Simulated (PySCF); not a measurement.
**FCI/STO-6G run of PF3 (phosphorus trifluoride)**

What is the vertical singlet–triplet gap of PF3 (phosphorus trifluoride) at FCI/STO-6G? 

Program for the calculation: PySCF 2.14.0.

22 further runs of the same task are left out: 12 that didn't finish, 10 set aside as unsound or not needed.

**What is known from experiment.**

These values describe the free PF₃ molecule in the gas phase, a pyramidal symmetric top, and all come from reference works. The rotational constant for the axes perpendicular to the symmetry axis (A = B) is 7819.9 MHz, compiled from rotational spectroscopy [5]. Another compilation gives 0.260847 cm⁻¹ [4], which on conversion agrees to about 0.1 MHz.

All four fundamentals appear in two compilations each. The symmetric stretch ν₁ (A₁) is put at 893.2 cm⁻¹ [2] and 892 cm⁻¹ [3], and the symmetric bend ν₂ (A₁) at 486.5 cm⁻¹ [2] and 487 cm⁻¹ [3]. The degenerate stretch ν₃ (E) is put at 858.4 cm⁻¹ [2] and 860 cm⁻¹ [1], and the degenerate bend ν₄ (E) at 345.6 cm⁻¹ [2] and 344 cm⁻¹ [1]. Within each pair the difference is below 2 cm⁻¹. Because these are observed fundamentals, harmonic wavenumbers calculated for the static molecule should lie higher, by roughly 10 cm⁻¹ for the stretches.

The dipole moment is given as 1.03 D [9] and 1.0 D [7]. For the geometry, one work gives a P–F length of 157 pm and an F–P–F angle of 97.7° [6]. Another gives a length of 1.56 Å, from gas electron diffraction or microwave work [8].

The first ionisation energy is 12.30 eV [13]. This matches the vertical energy usually reported for PF₃; the adiabatic energy is lower. The electron affinity is given as −1 eV [13], the negative sign meaning that the anion lies above the neutral molecule and a free electron.

The enthalpy of formation is less settled. The standard value for the gas is given as −958.4 kJ/mol [10], whereas other compilations have about −919 kJ/mol. A value of −944.8 kJ/mol, derived from the reaction of CaF₂ with PCl₃ [12], is 13.6 kJ/mol less negative than the first. An older value for the ideal gas, formed from the elements at 0 K, is −224.0 ± 0.9 kcal/mol [11]. Any comparison must use the same reference form of phosphorus, since red phosphorus lies below white by roughly 18 kJ/mol per mole of atoms.

Three geometric values are doubtful. A P–F length of 1.54 Å [7] is an old value and is short against the usual 1.57 Å. The accompanying F–P–F angle of 104° [7] is also old and is clearly too wide, the usual angle being about 97.8°. An angle of 96.9°, from gas electron diffraction or microwave work [8], is much closer but still slightly low, and later gas-phase work favours the larger angle.

Sources

[1] a printed reference work, on vibrational frequencies and rotational constants of small molecules
[2] a printed reference work, on vibrational frequencies of pyramidal inorganic molecules and ions
[3] a printed reference work, on rotational constants, vibrational frequencies and rotation barriers of molecules
[4] a printed reference work, on rotational constants and geometries of four-atomic molecules
[5] a printed reference work, on rotational energy levels of symmetric rotor molecules
[6] a printed reference work, on bonding and geometry of period 3 fluorides
[7] a printed reference work, on dipole moments and bond data of small molecules
[8] a printed reference work, on shapes of AB3 molecules and bond angles
[9] a printed reference work, on dielectric and dipole properties of inorganic substances
[10] a printed reference work, on standard thermodynamic properties of inorganic substances
[11] a printed reference work, on enthalpies of formation of small gas molecules
[12] a printed reference work, on thermochemistry and electrode potentials of phosphorus compounds
[13] a printed reference work, on absolute electronegativity and hardness of atoms and ligands

The runs below aren't set against these values.

## Step 1: The structure to begin with

PF3: 4 atoms, total charge 0, spin state singlet. SMILES: `FP(F)F`. The coordinates come from a PBE0-D4/def2-TZVP relaxation.

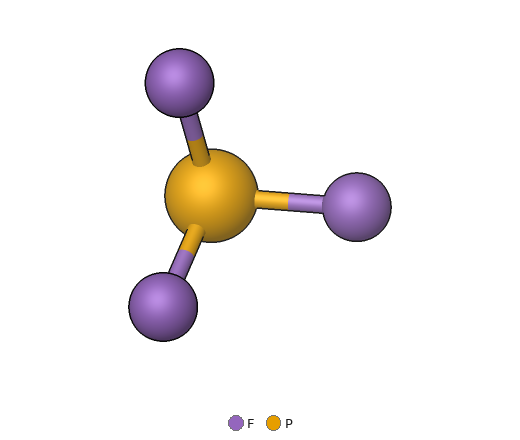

Viewed from a chosen angle; fluorine purple, phosphorus amber.

## Step 2: A single-point energy at FCI/STO-6G

The input, calc.py:

```python
# FP(F)F
from pyscf import gto, mcscf

mol = gto.M(
    atom=[
    ('F', (0.834400, -0.663200, 0.874500)),
    ('P', (-0.297500, 0.314600, 0.392300)),
    ('F', (-1.061900, -0.696500, -0.536900)),
    ('F', (0.525000, 1.045200, -0.730000)),
],
    basis='sto-6g',
    verbose=3,
    max_memory=1860,
)

mf = mol.RHF()
mf.conv_tol = 1e-10
mf.kernel()
if not mf.converged:
    mf = mf.newton().run(mf.mo_coeff, mf.mo_occ)

cas = mcscf.CASCI(mf, mf.mo_coeff.shape[-1] - 8, (mol.nelec[0] - 8, mol.nelec[1] - 8))  # full CI above the frozen core
cas.fix_spin_(ss=0.0)
cas.kernel()
energy = cas.e_tot
print(f'total energy: {energy:.8f} hartree')
```

Run with:

```
$ OMP_NUM_THREADS=1 python calc.py
```

What it wrote:

```text
converged SCF energy = -636.42396990148
CASCI E = -636.523316818517  E(CI) = -145.116060930688  S^2 = 0.0000000
total energy: -636.52331682 hartree
```

It took 18 s on 1 thread of Arm Neoverse V1, shared host; peak memory 0.19 GiB.

## Step 3: The triplet, same level

The input, job.py:

```python
from pyscf import gto, mcscf

system = gto.M(
    atom='''
F    0.834400  -0.663200   0.874500
P   -0.297500   0.314600   0.392300
F   -1.061900  -0.696500  -0.536900
F    0.525000   1.045200  -0.730000
''',
    max_memory=1860,
    verbose=4,
    basis='sto-6g',
    spin=2,
)

myscf = system.ROHF()
myscf.conv_tol = 1e-10
myscf.kernel()
if not myscf.converged:
    myscf = myscf.newton().run(myscf.mo_coeff, myscf.mo_occ)

cas = mcscf.CASCI(myscf, myscf.mo_coeff.shape[-1] - 8, (system.nelec[0] - 8, system.nelec[1] - 8))  # full CI above the frozen core
cas.fix_spin_(ss=2.0)
cas.kernel()
etot = cas.e_tot
print(f'total energy: {etot:.8f} hartree')
```

Run with:

```
$ OMP_NUM_THREADS=1 python job.py
```

What it wrote:

```text
PySCF version 2.14.0

[INPUT] num. atoms = 4
[INPUT] num. electrons = 42
[INPUT] charge = 0
[INPUT] spin (= nelec alpha-beta = 2S) = 2
[INPUT] symmetry False subgroup None
[INPUT] Mole.unit = angstrom
[INPUT] Symbol           X                Y                Z      unit          X                Y                Z       unit  Magmom
[INPUT]  1 F      0.834400000000  -0.663200000000   0.874500000000 AA    1.576787478337  -1.253266365812   1.652565495932 Bohr   0.0
[INPUT]  2 P     -0.297500000000   0.314600000000   0.392300000000 AA   -0.562193522058   0.594507838788   0.741339558667 Bohr   0.0
[INPUT]  3 F     -1.061900000000  -0.696500000000  -0.536900000000 AA   -2.006700171676  -1.316194245760  -1.014593956279 Bohr   0.0
[INPUT]  4 F      0.525000000000   1.045200000000  -0.730000000000 AA    0.992106215397   1.975141745395  -1.379500070932 Bohr   0.0

nuclear repulsion = 190.762092590798
number of shells = 14
number of NR pGTOs = 144
number of NR cGTOs = 24
basis = sto-6g
ecp = {}

******** <class 'pyscf.scf.rohf.ROHF'> ********
method = ROHF
initial guess = minao
damping factor = 0
level_shift factor = 0
DIIS = <class 'pyscf.scf.diis.CDIIS'>
diis_start_cycle = 1
diis_space = 8
diis_damp = 0
SCF conv_tol = 1e-10
SCF conv_tol_grad = None
SCF max_cycles = 50
direct_scf = True
direct_scf_tol = 1e-13
num. doubly occ = 20  num. singly occ = 2
Set gradient conv threshold to 1e-05
init E= -636.689198779542

WARN: HOMO 0.211191639568567 >= LUMO 0.211210112116208

cycle= 1 E= -635.992726460305  delta_E= 0.696  |g|= 0.403  |ddm|=  2.4
  HOMO = 0.225607070790179  LUMO = 0.39598851988394  gap/eV = 4.63632
cycle= 2 E= -636.088185115233  delta_E= -0.0955  |g|= 0.153  |ddm|= 0.835
  HOMO = 0.2660934921498  LUMO = 0.444339264988985  gap/eV = 4.85031
cycle= 3 E= -636.102918291966  delta_E= -0.0147  |g|= 0.0312  |ddm|= 0.252
  HOMO = 0.273397107331814  LUMO = 0.447947918962487  gap/eV = 4.74977
cycle= 4 E= -636.105034025193  delta_E= -0.00212  |g|= 0.0183  |ddm|= 0.119
  HOMO = 0.271301263986409  LUMO = 0.44942954062917  gap/eV = 4.84712
cycle= 5 E= -636.105884194434  delta_E= -0.00085  |g|= 0.0122  |ddm|= 0.0911
  HOMO = 0.270513233853702  LUMO = 0.449948359336913  gap/eV = 4.88268
cycle= 6 E= -636.106873508149  delta_E= -0.000989  |g|= 0.0108  |ddm|= 0.126
  HOMO = 0.269292267308035  LUMO = 0.452366010942729  gap/eV = 4.98169
cycle= 7 E= -636.107991162304  delta_E= -0.00112  |g|= 0.00849  |ddm|= 0.184
  HOMO = 0.268194255492575  LUMO = 0.454042140297061  gap/eV = 5.05718
cycle= 8 E= -636.108673320216  delta_E= -0.000682  |g|= 0.00644  |ddm|= 0.154
  HOMO = 0.267414482489869  LUMO = 0.455570911897378  gap/eV = 5.12000
cycle= 9 E= -636.109068894767  delta_E= -0.000396  |g|= 0.00278  |ddm|= 0.158
  HOMO = 0.266132996686499  LUMO = 0.457077420386477  gap/eV = 5.19586
cycle= 10 E= -636.109130325963  delta_E= -6.14e-05  |g|= 0.00189  |ddm|= 0.0747
  HOMO = 0.267223041470586  LUMO = 0.455806863440123  gap/eV = 5.13163
cycle= 11 E= -636.109126141818  delta_E= 4.18e-06  |g|= 0.0016  |ddm|= 0.0281
  HOMO = 0.266564272536668  LUMO = 0.456661978460815  gap/eV = 5.17282
cycle= 12 E= -636.109141431532  delta_E= -1.53e-05  |g|= 0.000378  |ddm|= 0.0311
  HOMO = 0.266538719083264  LUMO = 0.456710722438384  gap/eV = 5.17484
cycle= 13 E= -636.109142548928  delta_E= -1.12e-06  |g|= 0.000245  |ddm|= 0.00757
  HOMO = 0.266402867977955  LUMO = 0.456823029190683  gap/eV = 5.18160
cycle= 14 E= -636.10914273785  delta_E= -1.89e-07  |g|= 8.88e-05  |ddm|= 0.00389
  HOMO = 0.266424214694309  LUMO = 0.456813526590131  gap/eV = 5.18076
cycle= 15 E= -636.109142772129  delta_E= -3.43e-08  |g|= 2.54e-05  |ddm|= 0.000956
  HOMO = 0.26642971623122  LUMO = 0.456806655975727  gap/eV = 5.18042
cycle= 16 E= -636.109142774392  delta_E= -2.26e-09  |g|= 9e-06  |ddm|= 0.000188
  HOMO = 0.266431390663069  LUMO = 0.456806138821416  gap/eV = 5.18036
cycle= 17 E= -636.109142774795  delta_E= -4.02e-10  |g|= 3.45e-06  |ddm|= 9.34e-05
  HOMO = 0.266431506494066  LUMO = 0.456806308072091  gap/eV = 5.18036
cycle= 18 E= -636.109142774841  delta_E= -4.64e-11  |g|= 1.07e-06  |ddm|= 3.48e-05
  HOMO = 0.266431592215193  LUMO = 0.456806228815735  gap/eV = 5.18036
Extra cycle  E= -636.109142774843  delta_E= -1.82e-12  |g|= 5.91e-07  |ddm|= 3.87e-06
converged SCF energy = -636.109142774843

******** <class 'pyscf.mcscf.casci.CASCI'> ********
CAS (14e+12e, 16o), ncore = 8, nvir = 0
natorb = False
canonicalization = True
sorting_mo_energy = False
******** <class 'pyscf.fci.addons.SpinPenaltyFCISolver'> ********
max. cycles = 200
conv_tol = 1e-08
davidson only = True
linear dependence = 1e-12
level shift = 0.001
max iter space = 12
nroots = 1
pspace_size = 400
spin = None
Density matrix diagonal elements [1.99810931 1.99772862 1.99727024 1.98928296 1.97492188 1.97888026
 1.98453195 1.97039423 1.99159323 1.98011178 1.98145252 1.93743901
 1.09602733 0.95277139 0.06872075 0.10076455]
CASCI converged
CASCI E = -636.213212409838  E(CI) = -144.808263018617  S^2 = 2.0000000
total energy: -636.21321241 hartree
```

Run time: 22 s. Hardware: 1 thread of Arm Neoverse V1, shared host; peak memory 0.17 GiB.

## Step 4: What came out

At FCI/STO-6G, 8 core orbitals frozen:

| quantity | value |
| --- | --- |
| singlet: total energy | -636.52332 Eh |
| singlet: dipole moment (Hartree–Fock density) | 1.35 D |
| singlet: HOMO energy (Hartree–Fock orbitals) | -8.57 eV |
| singlet: LUMO energy (Hartree–Fock orbitals) | 11.57 eV |
| singlet: HOMO–LUMO gap (Hartree–Fock orbitals) | 20.14 eV |
| singlet: correlation energy (8 core orbitals frozen) | -99.3 mEh |
| triplet: total energy | -636.21321 Eh |
| triplet: dipole moment (Hartree–Fock density) | 1.71 D |
| triplet: correlation energy (8 core orbitals frozen) | -104.1 mEh |
| vertical energy of the triplet above the singlet | 8.438 eV |

In words: At this shape the triplet lies 8.44 eV (195 kcal/mol) above the singlet. In a minimal basis such a difference can be off by several eV, whatever the method. Mulliken charges (singlet) of the mean-field density run from -0.33 on F1 to +0.98 on P2; they depend strongly on the basis. Mulliken charges (triplet) of the mean-field density run from -0.31 on F1 to +0.82 on P2; they depend strongly on the basis.
